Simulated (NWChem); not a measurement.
# One shape, several levels: BrCl (SMILES ClBr)

Wanted: a comparison of 3 runs (CAM-B3LYP/def2-TZVPPD, B2PLYP/def2-TZVPPD, wB97X/def2-TZVPPD) of BrCl. 

Program for the calculation: NWChem 7.3.0.

**Experimental background.**

The values below refer to the gaseous diatomic molecule and come from reference works.

Microwave spectroscopy gives an equilibrium bond length r_e of 2.136091 ± 0.000021 Å [4]. Other compiled bond lengths are 2.138 Å [6] and 2.14 Å, the latter resting mainly on molecular spectroscopy [5]. Because r_e refers to the minimum of the potential curve, it can be compared directly with a calculated minimum, without a vibrational correction.

The energy for dissociation into gaseous Br and Cl atoms is listed as 51.5 kcal/mol at 298 K [1]. Compiled bond energies are 51.5 kcal/mol [2] and 52.1 kcal/mol [3]. The formation enthalpy at 298 K, combined with the well-known enthalpies of the atoms, leads to slightly more than 52 kcal/mol, which favours the higher figure at that temperature. A static calculation without spin–orbit coupling should give a larger well depth. Fine structure of the separated atoms, chiefly bromine, lowers the measured energy by about 4 kcal/mol, and zero-point motion lowers it by a further 0.6 kcal/mol or so. Thermal enthalpy at 298 K restores about 0.7 kcal/mol.

The standard enthalpy of formation of the gas is 14.6 kJ/mol [7], also given as 3.50 kcal/mol at 298 K [8]. At 0 K it is 5.28 kcal/mol [9]. The two temperatures involve different reference states, since bromine is liquid at 298 K and crystalline at 0 K.

The electric dipole moment has a magnitude of 0.52 D [10].

The nuclear quadrupole coupling constant eQq/h of ³⁵Cl, from hyperfine structure in the microwave rotational spectrum, is −103.6 MHz [12]; a 1955 compilation gives the same magnitude [11]. This is an early value, and later microwave work puts the magnitude roughly 1 % lower. For ⁷⁹Br the magnitude is 876.8 MHz [11].

Sources

[1] a printed reference work, on bond dissociation energies of gaseous molecules
[2] a printed reference work, on lone pairs, electronegativity and diatomic bond energies
[3] a printed reference work, on bond properties of heteronuclear diatomic molecules
[4] a printed reference work, on nuclear moments and diatomic microwave bond lengths
[5] a printed reference work, on bond energies and bond lengths of simple molecules
[6] a printed reference work, on bond force constants and lengths of diatomic molecules
[7] a printed reference work, on standard thermodynamic properties of inorganic substances
[8] a printed reference work, on thermodynamic properties of gaseous interhalogen compounds
[9] a printed reference work, on thermochemical properties of bromine and cadmium compounds
[10] a printed reference work, on molecular shape, bond polarity and dipole moments
[11] a printed reference work, on nuclear quadrupole coupling in diatomic halides
[12] a printed reference work, on nuclear quadrupole coupling constants and chemical bonding

This is context; the session makes no direct comparison.

## 1. The molecule

BrCl: 2 atoms, total charge 0, spin state singlet. As SMILES, `ClBr`. The bond length is the measured one.

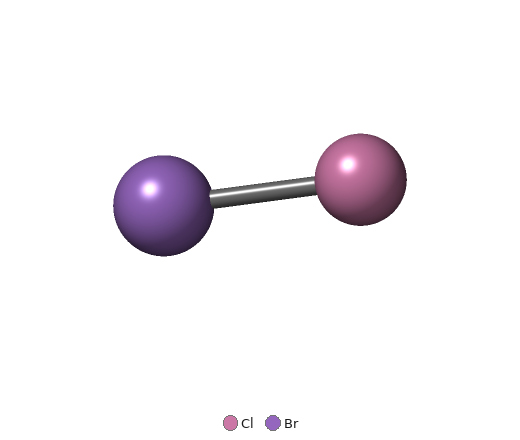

Viewed from a chosen angle; chlorine pink, bromine purple.

## 2. Energy and gradient at CAM-B3LYP/def2-TZVPPD (run 1)

run.py reads:

```python
from ase import Atoms
from ase.calculators.nwchem import NWChem

system = Atoms('ClBr', positions=[
    [0.000000, 0.000000, 0.000000],
    [0.000000, 0.000000, 2.136065],
])

calc = NWChem(
    label='test',
    theory='dft',
    memory='2200 mb',
    basis='def2-TZVPPD',
    basispar='spherical bse',
    dft={'xc': 'xcamb88 1.00 lyp 0.81 vwn_5 0.19 hfexch 1.00', 'cam': '0.33 cam_alpha 0.19 cam_beta 0.46', 'mult': '1', 'grid': 'fine', 'convergence': 'energy 1e-08', 'direct': None, 'iterations': '100', 'mulliken': None, 'print': 'low'},
)
system.calc = calc

forces = system.get_forces()
e = system.get_potential_energy()
print(f"E = {e:.6f} eV")
print("forces (eV/A):")
for s, f in zip(system.symbols, forces):
    print(f"{s:2s} {f[0]:10.5f} {f[1]:10.5f} {f[2]:10.5f}")
```

The run is started by

```
export ASE_NWCHEM_COMMAND="nwchem PREFIX.nwi > PREFIX.nwo"
python run.py
```

What it wrote:

```text
E = -82572.617843 eV
forces (eV/A):
Cl    0.00000    0.00000   -0.08063
Br   -0.00000   -0.00000    0.08063
```

The calculator wrote test.nwi:

```
title "test"

permanent_dir test

scratch_dir test

start test

geometry units angstrom nocenter noautosym noautoz
  Cl 0.0000000000000000e+00 0.0000000000000000e+00 0.0000000000000000e+00
  Br 0.0000000000000000e+00 0.0000000000000000e+00 2.1360649999999999e+00
end

memory 2200 mb

basis spherical bse noprint
   * library def2-TZVPPD
end

dft
  xc xcamb88 1.00 lyp 0.81 vwn_5 0.19 hfexch 1.00
  cam 0.33 cam_alpha 0.19 cam_beta 0.46
  mult 1
  grid fine
  convergence energy 1e-08
  direct
  iterations 100
  mulliken
  print low
end

task dft gradient
```

test.nwo:

```text
Northwest Computational Chemistry Package (NWChem) 7.3.0
             --------------------------------------------------------

           Job information
           ---------------

    nwchem branch   = 7.3.0
    use scalapack   = T
    input           = test.nwi
    prefix          = test.
    data base       = test/test.db
    status          = startup
    nproc           =        1

           Memory information
           ------------------

[... 5 lines left out ...]
    hardfail = no
[... 34 lines left out ...]
            Nuclear Dipole moment (a.u.)
[... 53 lines left out ...]
         Total DFT energy =    -3034.487760702872
[... 1 line left out ...]
           Coulomb energy =     1448.008146503778
[... 1 line left out ...]
 Nuclear repulsion energy =      147.402098323235
[... 27 lines left out ...]
                         DFT ENERGY GRADIENTS

    atom               coordinates                        gradient
                 x          y          z           x          y          z
   1 Cl      0.000000   0.000000   0.000000   -0.000000  -0.000000   0.001568
   2 Br      0.000000   0.000000   4.036578    0.000000   0.000000  -0.001568

 Task  times  cpu:       74.2s     wall:       74.2s
 Total times  cpu:       74.2s     wall:       74.2s
```

Wall time 75 s (1 thread of Intel Xeon 6975P-C (Granite Rapids), shared host); peak memory 0.15 GiB.

## 3. The energy at B2PLYP/def2-TZVPPD (run 2)

m1.nw reads:

```
echo
START m1
TITLE "BrCl"
memory stack 880 mb heap 220 mb global 1100 mb
charge 0

GEOMETRY noautosym nocenter noautoz
Cl     0.000000     0.000000     0.000000
Br     0.000000     0.000000     2.136065
END

BASIS spherical bse
* library def2-TZVPPD
END

DFT
xc hfexch 0.53 becke88 0.47 lyp 0.73 mp2 0.27
dftmp2 semidirect
grid fine
convergence energy 1e-08
maxiter 100
mulliken
print medium
END

MP2
freeze core 14
END

TASK dft energy
```

The run is started by

```
nwchem m1.nw > m1.out
```

What it wrote:

```text
[...]
          Wavefunction type:  closed shell.
          No. of atoms     :     2
          No. of electrons :    52
[...]
          Charge           :     0
          Spin multiplicity:     1
[...]
          AO basis - number of functions:   108
[...]
              XC Information
              --------------
                     Hartree-Fock (Exact) Exchange  0.530
                    Becke 1988 Exchange Functional  0.470
              Lee-Yang-Parr Correlation Functional  0.730
[...]
 d= 0,ls=0.0,diis     1  -3033.6634427099 -3.18D+03  3.30D-03  4.06D-01     2.6
[...]
 d= 0,ls=0.0,diis     9  -3033.6847975331 -1.03D-10  4.18D-08  2.34D-11    15.7
         Total DFT energy =    -3033.684797533070
      One electron energy =    -4510.532230703991
           Coulomb energy =     1448.369600837627
    Exchange-Corr. energy =     -118.924265989940
 Nuclear repulsion energy =      147.402098323235
[...]
      Total Density - Mulliken Population Analysis
     ---------------------------------------------
    Atom       Charge   Shell Charges
 -----------   ------   -------------------------------------------------------
    1 Cl  17    17.09   2.01  0.44  1.52  1.15  0.84  0.00  4.19  1.68  1.09  2.77  1.32  0.02  0.00  0.01  0.05  0.00  0.01
    2 Br  35    34.91   2.00  2.00  1.16  0.77  1.08  0.96  0.02  6.00  5.93  1.28  2.63  0.99  0.01  8.96  1.02  0.02  0.07 -0.01  0.01
[...]
  Basis functions       =    108
[...]
```

Run time: 20 s. Hardware: 1 thread of Intel Xeon 6975P-C (Granite Rapids), shared host; peak memory 0.32 GiB.

## 4. Energy and forces at wB97X/def2-TZVPPD (run 3)

run.py reads:

```python
from ase import Atoms
from ase.calculators.nwchem import NWChem

mol = Atoms('ClBr', positions=[
    [0.000000, 0.000000, 0.000000],
    [0.000000, 0.000000, 2.136065],
])

calc = NWChem(
    label='sp',
    theory='dft',
    memory='2200 mb',
    basis='def2-TZVPPD',
    basispar='spherical bse',
    dft={'xc': 'wb97x', 'mult': '1', 'grid': 'fine', 'convergence': 'energy 1e-08', 'iterations': '100', 'mulliken': None},
)
mol.calc = calc

forces = mol.get_forces()
e = mol.get_potential_energy()
print(f"E = {e:.6f} eV")
print("forces (eV/A):")
for s, f in zip(mol.symbols, forces):
    print(f"{s:2s} {f[0]:10.5f} {f[1]:10.5f} {f[2]:10.5f}")
print("dipole (e A):", mol.get_dipole_moment().round(4))
```

The run is started by

```
export ASE_NWCHEM_COMMAND="nwchem PREFIX.nwi > PREFIX.nwo"
python run.py
```

What it wrote:

```text
E = -82569.497963 eV
forces (eV/A):
Cl    0.00000    0.00000    0.24600
Br   -0.00000   -0.00000   -0.24600
dipole (e A): [0.     0.     0.1076]
```

The calculator wrote sp.nwi:

```
title "sp"

permanent_dir sp

scratch_dir sp

start sp

geometry units angstrom nocenter noautosym noautoz
  Cl 0.0000000000000000e+00 0.0000000000000000e+00 0.0000000000000000e+00
  Br 0.0000000000000000e+00 0.0000000000000000e+00 2.1360649999999999e+00
end

memory 2200 mb

basis spherical bse noprint
   * library def2-TZVPPD
end

dft
  xc wb97x
  mult 1
  grid fine
  convergence energy 1e-08
  iterations 100
  mulliken
end

task dft gradient
```

sp.nwo:

```text
Northwest Computational Chemistry Package (NWChem) 7.3.0
             --------------------------------------------------------

           Job information
           ---------------

    nwchem branch   = 7.3.0
    use scalapack   = T
    input           = sp.nwi
    prefix          = sp.
    data base       = sp/sp.db
    status          = startup
    nproc           =        1

           Memory information
           ------------------

[... 5 lines left out ...]
    hardfail = no
[... 72 lines left out ...]
  convergence criterion.
[... 47 lines left out ...]
          Spatial weights used:  Erf1
[... 32 lines left out ...]
 1-e energy   =   -4511.355283
[... 42 lines left out ...]
           Coulomb energy =     1448.111851682882
[... 859 lines left out ...]
          Convergence on density requested:  1.00D-05
[... 32 lines left out ...]
          total energy or number of iterations.
[... 39 lines left out ...]
                 ----------------------------------------
                 |  Time  |  1-e(secs)   |  2-e(secs)   |
                 ----------------------------------------
                 |  CPU   |       0.01   |      33.25   |
                 ----------------------------------------
                 |  WALL  |       0.01   |      33.25   |
                 ----------------------------------------

 Task  times  cpu:       75.4s     wall:       75.4s
 Total times  cpu:       75.4s     wall:       75.4s
```

Wall time 77 s (1 thread of Intel Xeon 6975P-C (Granite Rapids), shared host); peak memory 0.15 GiB.

## 5. Overview of the runs

```
run                  level      task  frozen core orbitals   energy (Eh)  largest force (eV/Å)  wall time
  1  CAM-B3LYP/def2-TZVPPD  gradient                     –  -3034.487761                 0.081       75 s
  2     B2PLYP/def2-TZVPPD    energy                    14  -3033.836168                     –       20 s
  3      wB97X/def2-TZVPPD  gradient                     –  -3034.373107                 0.246       77 s
```

## 6. Summary of results

| quantity | value |
| --- | --- |
| run 3: total energy | -3034.37311 Eh |
| run 3: dipole moment | 0.52 D |
| run 3: HOMO energy | -10.78 eV |
| run 3: LUMO energy | -1.18 eV |
| run 3: HOMO–LUMO gap | 9.60 eV |
| run 3: largest force on an atom | 0.246 eV/Å |

**Reading.** Totals of different functionals can't be ranked against each other. All runs together took 2.9 min, the longest 77 s.
